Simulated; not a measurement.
# BeAu radical: the potential curve near its minimum

Wanted for BeAu radical: the potential curve near its minimum. Spin multiplicity 2.

Computed with an electronic-structure code (the levels named in each step, unless a step's input says otherwise).

**Measured values to compare with.**

A printed reference work, data compilation reports, for the gas of AuBe: rotational constant 0.4607 cm⁻¹.

The results are compared with them further down.

## Step 1: The starting structure

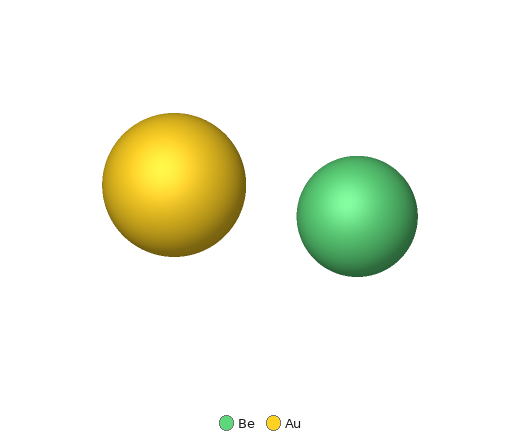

Start, viewed from a chosen angle; beryllium green, gold amber.

As a file:

```xyz
2

Be    0.0000    0.0000    0.0000
Au    0.0000    0.0000    2.1797
```

## Step 2: A rough first relaxation, PBE-D4/def2-SVP

This run stands in another session on the same molecule. It ended at:

```xyz
2

Be    0.0000    0.0000    0.0385
Au    0.0000    0.0000    2.1412
```

## Step 3: Relaxation, PBE0-D4/def2-TZVPP

This run stands in another session on the same molecule. It ended at:

```xyz
2

Be    0.0000    0.0000    0.0494
Au    0.0000    0.0000    2.1303
```

## Step 4: Bond length 1.8312 Å, PBE0-D4/def2-QZVPP

input.yaml

```yaml
crystal:
  periodic: [false, false, false]
  atoms:
    - { symbol: Be, position_ang: [0.0, 0.0, 0.0] }
    - { symbol: Au, position_ang: [0.0, 0.0, 1.8312] }
magnetization:
  spin_polarized: true
  initial_magnetization: 1
basis:
  gaussian: { orbitals: def2-QZVPP.json }
hamiltonian:
  xc: pbe0
  dispersion: d4
```

On the command line:

```
$ dft run input.yaml --threads 2 --pin off --max-ram 5120MiB --backend cpu --events-out ev --progress --plain --runs-dir out
```

Output, cut to the lines that bear on the results:

```text
Warning: RAYON_NUM_THREADS=2 ignored (pool sized by the plan → 2); use --threads N
[...]
Functional definition: PBE0
[...]
650 factors; their error is unknown
[...]
mean field -4092.85386719 eV, -150.4096053834 hartree, gradient 1.2e-5 eV, S^2 0.757085; 0 other end points of the search recorded, 0 dependent functions left out
reference -4092.85389803 eV, -150.4096065164 hartree; 12, 11 occupied and 112, 113 virtual orbitals, 650 factors
Total energy: -4092.88643762 eV, -150.4108023245 hartree
```

It took 4.2 s on 2 threads of Intel Xeon at 2.50GHz (Skylake/Cascade Lake), shared host; peak memory 0.21 GiB.

## Step 5: Bond length 1.9144 Å, PBE0-D4/def2-QZVPP

Changes to input.yaml since step 4:

```diff
@@ -4,3 +4,3 @@
     - { symbol: Be, position_ang: [0.0, 0.0, 0.0] }
-    - { symbol: Au, position_ang: [0.0, 0.0, 1.8312] }
+    - { symbol: Au, position_ang: [0.0, 0.0, 1.9144] }
 magnetization:
```

On the command line:

```
$ dft run input.yaml --threads 2 --pin off --max-ram 5120MiB --backend cpu --events-out ev --progress --plain --runs-dir out
```

Output, cut to the lines that bear on the results:

```text
Warning: RAYON_NUM_THREADS=2 ignored (pool sized by the plan → 2); use --threads N
[...]
[... 1 set-up line as earlier in the session ...]
[...]
650 factors; their error is unknown
[...]
mean field -4093.10736297 eV, -150.4189211814 hartree, gradient 5.1e-5 eV, S^2 0.757423; 0 other end points of the search recorded, 0 dependent functions left out
reference -4093.10739367 eV, -150.4189223096 hartree; 12, 11 occupied and 112, 113 virtual orbitals, 650 factors
Total energy: -4093.13995389 eV, -150.4201188757 hartree
```

Run time: 4.6 s. Hardware: 2 threads of Intel Xeon at 2.50GHz (Skylake/Cascade Lake), shared host; peak memory 0.21 GiB.

## Step 6: Bond length 1.9873 Å, PBE0-D4/def2-QZVPP

Changes to input.yaml since step 5:

```diff
@@ -4,3 +4,3 @@
     - { symbol: Be, position_ang: [0.0, 0.0, 0.0] }
-    - { symbol: Au, position_ang: [0.0, 0.0, 1.9144] }
+    - { symbol: Au, position_ang: [0.0, 0.0, 1.9873] }
 magnetization:
```

On the command line:

```
$ dft run input.yaml --threads 2 --pin off --max-ram 5120MiB --backend cpu --events-out ev --progress --plain --runs-dir out
```

Output, cut to the lines that bear on the results:

```text
Warning: RAYON_NUM_THREADS=2 ignored (pool sized by the plan → 2); use --threads N
[...]
[... 1 set-up line as earlier in the session ...]
[...]
650 factors; their error is unknown
[...]
mean field -4093.21614665 eV, -150.4229189077 hartree, gradient 1.5e-5 eV, S^2 0.757854; 0 other end points of the search recorded, 0 dependent functions left out
reference -4093.21617724 eV, -150.4229200319 hartree; 12, 11 occupied and 112, 113 virtual orbitals, 650 factors
Total energy: -4093.24874609 eV, -150.4241169151 hartree
```

It took 4.1 s on 2 threads of Intel Xeon at 2.50GHz (Skylake/Cascade Lake), shared host; peak memory 0.21 GiB.

## Step 7: Bond length 2.0393 Å, PBE0-D4/def2-QZVPP

Changes to input.yaml since step 6:

```diff
@@ -4,3 +4,3 @@
     - { symbol: Be, position_ang: [0.0, 0.0, 0.0] }
-    - { symbol: Au, position_ang: [0.0, 0.0, 1.9873] }
+    - { symbol: Au, position_ang: [0.0, 0.0, 2.0393] }
 magnetization:
```

On the command line:

```
$ dft run input.yaml --threads 2 --pin off --max-ram 5120MiB --backend cpu --events-out ev --progress --plain --runs-dir out
```

Output, cut to the lines that bear on the results:

```text
Warning: RAYON_NUM_THREADS=2 ignored (pool sized by the plan → 2); use --threads N
[...]
[... 1 set-up line as earlier in the session ...]
[...]
650 factors; their error is unknown
[...]
mean field -4093.24460212 eV, -150.4239646271 hartree, gradient 2.0e-5 eV, S^2 0.758260; 0 other end points of the search recorded, 0 dependent functions left out
reference -4093.24463263 eV, -150.4239657484 hartree; 12, 11 occupied and 112, 113 virtual orbitals, 650 factors
Total energy: -4093.27720267 eV, -150.4251626750 hartree
```

Run time: 4.2 s. Hardware: 2 threads of Intel Xeon at 2.50GHz (Skylake/Cascade Lake), shared host; peak memory 0.21 GiB.

## Step 8: Bond length 2.0809 Å, PBE0-D4/def2-QZVPP

Changes to input.yaml since step 7:

```diff
@@ -4,3 +4,3 @@
     - { symbol: Be, position_ang: [0.0, 0.0, 0.0] }
-    - { symbol: Au, position_ang: [0.0, 0.0, 2.0393] }
+    - { symbol: Au, position_ang: [0.0, 0.0, 2.0809] }
 magnetization:
```

On the command line:

```
$ dft run input.yaml --threads 2 --pin off --max-ram 5120MiB --backend cpu --events-out ev --progress --plain --runs-dir out
```

Output, cut to the lines that bear on the results:

```text
Warning: RAYON_NUM_THREADS=2 ignored (pool sized by the plan → 2); use --threads N
[...]
[... 1 set-up line as earlier in the session ...]
[...]
650 factors; their error is unknown
[...]
mean field -4093.24384851 eV, -150.4239369326 hartree, gradient 1.7e-5 eV, S^2 0.758654; 0 other end points of the search recorded, 0 dependent functions left out
reference -4093.24387896 eV, -150.4239380515 hartree; 12, 11 occupied and 112, 113 virtual orbitals, 650 factors
Total energy: -4093.27644743 eV, -150.4251349205 hartree
```

Run time: 4.4 s. Hardware: 2 threads of Intel Xeon at 2.50GHz (Skylake/Cascade Lake), shared host; peak memory 0.21 GiB.

## Step 9: Bond length 2.1329 Å, PBE0-D4/def2-QZVPP

Changes to input.yaml since step 8:

```diff
@@ -4,3 +4,3 @@
     - { symbol: Be, position_ang: [0.0, 0.0, 0.0] }
-    - { symbol: Au, position_ang: [0.0, 0.0, 2.0809] }
+    - { symbol: Au, position_ang: [0.0, 0.0, 2.1329] }
 magnetization:
```

On the command line:

```
$ dft run input.yaml --threads 2 --pin off --max-ram 5120MiB --backend cpu --events-out ev --progress --plain --runs-dir out
```

Output, cut to the lines that bear on the results:

```text
Warning: RAYON_NUM_THREADS=2 ignored (pool sized by the plan → 2); use --threads N
[...]
[... 1 set-up line as earlier in the session ...]
[...]
650 factors; their error is unknown
[...]
mean field -4093.21890410 eV, -150.4230202424 hartree, gradient 6.3e-6 eV, S^2 0.759249; 0 other end points of the search recorded, 0 dependent functions left out
reference -4093.21893448 eV, -150.4230213588 hartree; 12, 11 occupied and 112, 113 virtual orbitals, 650 factors
Total energy: -4093.25149874 eV, -150.4242180730 hartree
```

It took 4.3 s on 2 threads of Intel Xeon at 2.50GHz (Skylake/Cascade Lake), shared host; peak memory 0.21 GiB.

## Step 10: Bond length 2.1953 Å, PBE0-D4/def2-QZVPP

Changes to input.yaml since step 9:

```diff
@@ -4,3 +4,3 @@
     - { symbol: Be, position_ang: [0.0, 0.0, 0.0] }
-    - { symbol: Au, position_ang: [0.0, 0.0, 2.1329] }
+    - { symbol: Au, position_ang: [0.0, 0.0, 2.1953] }
 magnetization:
```

On the command line:

```
$ dft run input.yaml --threads 2 --pin off --max-ram 5120MiB --backend cpu --events-out ev --progress --plain --runs-dir out
```

Output, cut to the lines that bear on the results:

```text
Warning: RAYON_NUM_THREADS=2 ignored (pool sized by the plan → 2); use --threads N
[...]
[... 1 set-up line as earlier in the session ...]
[...]
650 factors; their error is unknown
[...]
mean field -4093.16091256 eV, -150.4208890925 hartree, gradient 2.3e-5 eV, S^2 0.760133; 0 other end points of the search recorded, 0 dependent functions left out
reference -4093.16094289 eV, -150.4208902071 hartree; 12, 11 occupied and 112, 113 virtual orbitals, 650 factors
Total energy: -4093.19350108 eV, -150.4220866985 hartree
```

Run time: 4.7 s. Hardware: 2 threads of Intel Xeon at 2.50GHz (Skylake/Cascade Lake), shared host; peak memory 0.21 GiB.

## Step 11: Bond length 2.2682 Å, PBE0-D4/def2-QZVPP

Changes to input.yaml since step 10:

```diff
@@ -4,3 +4,3 @@
     - { symbol: Be, position_ang: [0.0, 0.0, 0.0] }
-    - { symbol: Au, position_ang: [0.0, 0.0, 2.1953] }
+    - { symbol: Au, position_ang: [0.0, 0.0, 2.2682] }
 magnetization:
```

On the command line:

```
$ dft run input.yaml --threads 2 --pin off --max-ram 5120MiB --backend cpu --events-out ev --progress --plain --runs-dir out
```

Output, cut to the lines that bear on the results:

```text
Warning: RAYON_NUM_THREADS=2 ignored (pool sized by the plan → 2); use --threads N
[...]
[... 1 set-up line as earlier in the session ...]
[...]
650 factors; their error is unknown
[...]
mean field -4093.06401166 eV, -150.4173280500 hartree, gradient 1.4e-5 eV, S^2 0.761448; 0 other end points of the search recorded, 0 dependent functions left out
reference -4093.06404198 eV, -150.4173291644 hartree; 12, 11 occupied and 112, 113 virtual orbitals, 650 factors
Total energy: -4093.09659806 eV, -150.4185255783 hartree
```

It took 4.1 s on 2 threads of Intel Xeon at 2.50GHz (Skylake/Cascade Lake), shared host; peak memory 0.21 GiB.

## Step 12: Bond length 2.3722 Å, PBE0-D4/def2-QZVPP

Changes to input.yaml since step 11:

```diff
@@ -4,3 +4,3 @@
     - { symbol: Be, position_ang: [0.0, 0.0, 0.0] }
-    - { symbol: Au, position_ang: [0.0, 0.0, 2.2682] }
+    - { symbol: Au, position_ang: [0.0, 0.0, 2.3722] }
 magnetization:
```

On the command line:

```
$ dft run input.yaml --threads 2 --pin off --max-ram 5120MiB --backend cpu --events-out ev --progress --plain --runs-dir out
```

Output, cut to the lines that bear on the results:

```text
Warning: RAYON_NUM_THREADS=2 ignored (pool sized by the plan → 2); use --threads N
[...]
[... 1 set-up line as earlier in the session ...]
[...]
650 factors; their error is unknown
[...]
mean field -4092.88962683 eV, -150.4109195259 hartree, gradient 3.0e-6 eV, S^2 0.763967; 0 other end points of the search recorded, 0 dependent functions left out
reference -4092.88965724 eV, -150.4109206432 hartree; 12, 11 occupied and 112, 113 virtual orbitals, 650 factors
Total energy: -4092.92225120 eV, -150.4121184491 hartree
```

Run time: 5 s. Hardware: 2 threads of Intel Xeon at 2.50GHz (Skylake/Cascade Lake), shared host; peak memory 0.21 GiB.

## Step 13: Bond length 1.8312 Å, PBE-D4/def2-QZVPP

input.yaml

```yaml
crystal:
  periodic: [false, false, false]
  atoms:
    - { symbol: Be, position_ang: [0.0, 0.0, 0.0] }
    - { symbol: Au, position_ang: [0.0, 0.0, 1.8312] }
magnetization:
  spin_polarized: true
  initial_magnetization: 1
basis:
  gaussian: { orbitals: def2-QZVPP.json }
hamiltonian:
  xc: pbe
  dispersion: d4
```

On the command line:

```
$ dft run input.yaml --threads 2 --pin off --max-ram 5120MiB --backend cpu --events-out ev --progress --plain --runs-dir out
```

Output, cut to the lines that bear on the results:

```text
Warning: RAYON_NUM_THREADS=2 ignored (pool sized by the plan → 2); use --threads N
[...]
Functional definition: PBE
[...]
579 factors; their error is unknown
[...]
mean field -4094.18199179 eV, -150.4584130619 hartree, gradient 7.4e-6 eV, S^2 0.753321; 0 other end points of the search recorded, 0 dependent functions left out
reference -4094.18203332 eV, -150.4584145884 hartree; 12, 11 occupied and 112, 113 virtual orbitals, 579 factors
Total energy: -4094.22106970 eV, -150.4598491486 hartree
```

Run time: 3.8 s. Hardware: 2 threads of Intel Xeon at 2.50GHz (Skylake/Cascade Lake), shared host; peak memory 0.19 GiB.

## Step 14: Bond length 1.9144 Å, PBE-D4/def2-QZVPP

Changes to input.yaml since step 13:

```diff
@@ -4,3 +4,3 @@
     - { symbol: Be, position_ang: [0.0, 0.0, 0.0] }
-    - { symbol: Au, position_ang: [0.0, 0.0, 1.8312] }
+    - { symbol: Au, position_ang: [0.0, 0.0, 1.9144] }
 magnetization:
```

On the command line:

```
$ dft run input.yaml --threads 2 --pin off --max-ram 5120MiB --backend cpu --events-out ev --progress --plain --runs-dir out
```

Output, cut to the lines that bear on the results:

```text
Warning: RAYON_NUM_THREADS=2 ignored (pool sized by the plan → 2); use --threads N
[...]
[... 1 set-up line as earlier in the session ...]
[...]
579 factors; their error is unknown
[...]
mean field -4094.43126329 eV, -150.4675736209 hartree, gradient 4.7e-6 eV, S^2 0.753451; 0 other end points of the search recorded, 0 dependent functions left out
reference -4094.43130465 eV, -150.4675751405 hartree; 12, 11 occupied and 112, 113 virtual orbitals, 579 factors
Total energy: -4094.47035196 eV, -150.4690101028 hartree
```

It took 3.6 s on 2 threads of Intel Xeon at 2.50GHz (Skylake/Cascade Lake), shared host; peak memory 0.19 GiB.

## Step 15: Bond length 1.9873 Å, PBE-D4/def2-QZVPP

Changes to input.yaml since step 14:

```diff
@@ -4,3 +4,3 @@
     - { symbol: Be, position_ang: [0.0, 0.0, 0.0] }
-    - { symbol: Au, position_ang: [0.0, 0.0, 1.9144] }
+    - { symbol: Au, position_ang: [0.0, 0.0, 1.9873] }
 magnetization:
```

On the command line:

```
$ dft run input.yaml --threads 2 --pin off --max-ram 5120MiB --backend cpu --events-out ev --progress --plain --runs-dir out
```

Output, cut to the lines that bear on the results:

```text
Warning: RAYON_NUM_THREADS=2 ignored (pool sized by the plan → 2); use --threads N
[...]
[... 1 set-up line as earlier in the session ...]
[...]
579 factors; their error is unknown
[...]
mean field -4094.53482222 eV, -150.4713793412 hartree, gradient 6.2e-6 eV, S^2 0.753610; 0 other end points of the search recorded, 0 dependent functions left out
reference -4094.53486341 eV, -150.4713808550 hartree; 12, 11 occupied and 112, 113 virtual orbitals, 579 factors
Total energy: -4094.57390606 eV, -150.4728156457 hartree
```

Wall time 3.6 s (2 threads of Intel Xeon at 2.50GHz (Skylake/Cascade Lake), shared host); peak memory 0.19 GiB.

## Step 16: Bond length 2.0393 Å, PBE-D4/def2-QZVPP

Changes to input.yaml since step 15:

```diff
@@ -4,3 +4,3 @@
     - { symbol: Be, position_ang: [0.0, 0.0, 0.0] }
-    - { symbol: Au, position_ang: [0.0, 0.0, 1.9873] }
+    - { symbol: Au, position_ang: [0.0, 0.0, 2.0393] }
 magnetization:
```

On the command line:

```
$ dft run input.yaml --threads 2 --pin off --max-ram 5120MiB --backend cpu --events-out ev --progress --plain --runs-dir out
```

Output, cut to the lines that bear on the results:

```text
Warning: RAYON_NUM_THREADS=2 ignored (pool sized by the plan → 2); use --threads N
[...]
[... 1 set-up line as earlier in the session ...]
[...]
579 factors; their error is unknown
[...]
mean field -4094.55898088 eV, -150.4722671555 hartree, gradient 5.4e-6 eV, S^2 0.753756; 0 other end points of the search recorded, 0 dependent functions left out
reference -4094.55902196 eV, -150.4722686654 hartree; 12, 11 occupied and 112, 113 virtual orbitals, 579 factors
Total energy: -4094.59805338 eV, -150.4737030435 hartree
```

Run time: 4 s. Hardware: 2 threads of Intel Xeon at 2.50GHz (Skylake/Cascade Lake), shared host; peak memory 0.19 GiB.

## Step 17: Bond length 2.0809 Å, PBE-D4/def2-QZVPP

Changes to input.yaml since step 16:

```diff
@@ -4,3 +4,3 @@
     - { symbol: Be, position_ang: [0.0, 0.0, 0.0] }
-    - { symbol: Au, position_ang: [0.0, 0.0, 2.0393] }
+    - { symbol: Au, position_ang: [0.0, 0.0, 2.0809] }
 magnetization:
```

On the command line:

```
$ dft run input.yaml --threads 2 --pin off --max-ram 5120MiB --backend cpu --events-out ev --progress --plain --runs-dir out
```

Output, cut to the lines that bear on the results:

```text
Warning: RAYON_NUM_THREADS=2 ignored (pool sized by the plan → 2); use --threads N
[...]
[... 1 set-up line as earlier in the session ...]
[...]
579 factors; their error is unknown
[...]
mean field -4094.55455620 eV, -150.4721045517 hartree, gradient 2.4e-5 eV, S^2 0.753896; 0 other end points of the search recorded, 0 dependent functions left out
reference -4094.55459720 eV, -150.4721060584 hartree; 12, 11 occupied and 112, 113 virtual orbitals, 579 factors
Total energy: -4094.59361532 eV, -150.4735399476 hartree
```

Run time: 3.9 s. Hardware: 2 threads of Intel Xeon at 2.50GHz (Skylake/Cascade Lake), shared host; peak memory 0.2 GiB.

## Step 18: Bond length 2.1329 Å, PBE-D4/def2-QZVPP

Changes to input.yaml since step 17:

```diff
@@ -4,3 +4,3 @@
     - { symbol: Be, position_ang: [0.0, 0.0, 0.0] }
-    - { symbol: Au, position_ang: [0.0, 0.0, 2.0809] }
+    - { symbol: Au, position_ang: [0.0, 0.0, 2.1329] }
 magnetization:
```

On the command line:

```
$ dft run input.yaml --threads 2 --pin off --max-ram 5120MiB --backend cpu --events-out ev --progress --plain --runs-dir out
```

Output, cut to the lines that bear on the results:

```text
Warning: RAYON_NUM_THREADS=2 ignored (pool sized by the plan → 2); use --threads N
[...]
[... 1 set-up line as earlier in the session ...]
[...]
579 factors; their error is unknown
[...]
mean field -4094.52482305 eV, -150.4710118787 hartree, gradient 8.6e-6 eV, S^2 0.754106; 0 other end points of the search recorded, 0 dependent functions left out
reference -4094.52486394 eV, -150.4710133813 hartree; 12, 11 occupied and 112, 113 virtual orbitals, 579 factors
Total energy: -4094.56386093 eV, -150.4724464941 hartree
```

Run time: 3.9 s. Hardware: 2 threads of Intel Xeon at 2.50GHz (Skylake/Cascade Lake), shared host; peak memory 0.19 GiB.

## Step 19: Bond length 2.1953 Å, PBE-D4/def2-QZVPP

Changes to input.yaml since step 18:

```diff
@@ -4,3 +4,3 @@
     - { symbol: Be, position_ang: [0.0, 0.0, 0.0] }
-    - { symbol: Au, position_ang: [0.0, 0.0, 2.1329] }
+    - { symbol: Au, position_ang: [0.0, 0.0, 2.1953] }
 magnetization:
```

On the command line:

```
$ dft run input.yaml --threads 2 --pin off --max-ram 5120MiB --backend cpu --events-out ev --progress --plain --runs-dir out
```

Output, cut to the lines that bear on the results:

```text
Warning: RAYON_NUM_THREADS=2 ignored (pool sized by the plan → 2); use --threads N
[...]
[... 1 set-up line as earlier in the session ...]
[...]
579 factors; their error is unknown
[...]
mean field -4094.46092297 eV, -150.4686635939 hartree, gradient 5.7e-6 eV, S^2 0.754416; 0 other end points of the search recorded, 0 dependent functions left out
reference -4094.46096374 eV, -150.4686650921 hartree; 12, 11 occupied and 112, 113 virtual orbitals, 579 factors
Total energy: -4094.49993123 eV, -150.4700971208 hartree
```

Wall time 3.8 s (2 threads of Intel Xeon at 2.50GHz (Skylake/Cascade Lake), shared host); peak memory 0.19 GiB.

## Step 20: Bond length 2.2682 Å, PBE-D4/def2-QZVPP

Changes to input.yaml since step 19:

```diff
@@ -4,3 +4,3 @@
     - { symbol: Be, position_ang: [0.0, 0.0, 0.0] }
-    - { symbol: Au, position_ang: [0.0, 0.0, 2.1953] }
+    - { symbol: Au, position_ang: [0.0, 0.0, 2.2682] }
 magnetization:
```

On the command line:

```
$ dft run input.yaml --threads 2 --pin off --max-ram 5120MiB --backend cpu --events-out ev --progress --plain --runs-dir out
```

Output, cut to the lines that bear on the results:

```text
Warning: RAYON_NUM_THREADS=2 ignored (pool sized by the plan → 2); use --threads N
[...]
[... 1 set-up line as earlier in the session ...]
[...]
579 factors; their error is unknown
[...]
mean field -4094.35701737 eV, -150.4648451336 hartree, gradient 6.8e-5 eV, S^2 0.754876; 0 other end points of the search recorded, 0 dependent functions left out
reference -4094.35705804 eV, -150.4648466282 hartree; 12, 11 occupied and 112, 113 virtual orbitals, 579 factors
Total energy: -4094.39599243 eV, -150.4662774404 hartree
```

Run time: 3.6 s. Hardware: 2 threads of Intel Xeon at 2.50GHz (Skylake/Cascade Lake), shared host; peak memory 0.19 GiB.

## Step 21: Bond length 2.3722 Å, PBE-D4/def2-QZVPP

Changes to input.yaml since step 20:

```diff
@@ -4,3 +4,3 @@
     - { symbol: Be, position_ang: [0.0, 0.0, 0.0] }
-    - { symbol: Au, position_ang: [0.0, 0.0, 2.2682] }
+    - { symbol: Au, position_ang: [0.0, 0.0, 2.3722] }
 magnetization:
```

On the command line:

```
$ dft run input.yaml --threads 2 --pin off --max-ram 5120MiB --backend cpu --events-out ev --progress --plain --runs-dir out
```

Output, cut to the lines that bear on the results:

```text
Warning: RAYON_NUM_THREADS=2 ignored (pool sized by the plan → 2); use --threads N
[...]
[... 1 set-up line as earlier in the session ...]
[...]
579 factors; their error is unknown
[...]
mean field -4094.17269431 eV, -150.4580713858 hartree, gradient 1.7e-5 eV, S^2 0.755760; 0 other end points of the search recorded, 0 dependent functions left out
reference -4094.17273494 eV, -150.4580728792 hartree; 12, 11 occupied and 112, 113 virtual orbitals, 579 factors
Total energy: -4094.21166098 eV, -150.4595033849 hartree
```

Wall time 3.4 s (2 threads of Intel Xeon at 2.50GHz (Skylake/Cascade Lake), shared host); peak memory 0.19 GiB.

## Step 22: Bond length 1.8312 Å, r2SCAN-D4/def2-QZVPP

input.yaml

```yaml
crystal:
  periodic: [false, false, false]
  atoms:
    - { symbol: Be, position_ang: [0.0, 0.0, 0.0] }
    - { symbol: Au, position_ang: [0.0, 0.0, 1.8312] }
magnetization:
  spin_polarized: true
  initial_magnetization: 1
basis:
  gaussian: { orbitals: def2-QZVPP.json }
hamiltonian:
  xc: r2scan
  dispersion: d4
```

On the command line:

```
$ dft run input.yaml --threads 2 --pin off --max-ram 5120MiB --backend cpu --events-out ev --progress --plain --runs-dir out
```

Output, cut to the lines that bear on the results:

```text
Warning: RAYON_NUM_THREADS=2 ignored (pool sized by the plan → 2); use --threads N
[...]
Functional definition: r2SCAN
[...]
579 factors; their error is unknown
[...]
mean field -4095.22632584 eV, -150.4967916306 hartree, gradient 6.9e-5 eV, S^2 0.760170; 0 other end points of the search recorded, 0 dependent functions left out
reference -4095.22634771 eV, -150.4967924342 hartree; 12, 11 occupied and 112, 113 virtual orbitals, 579 factors
Total energy: -4095.23336218 eV, -150.4970502114 hartree
```

It took 6.1 s on 2 threads of Intel Xeon at 2.50GHz (Skylake/Cascade Lake), shared host; peak memory 0.24 GiB.

[end of part 1 of 2]
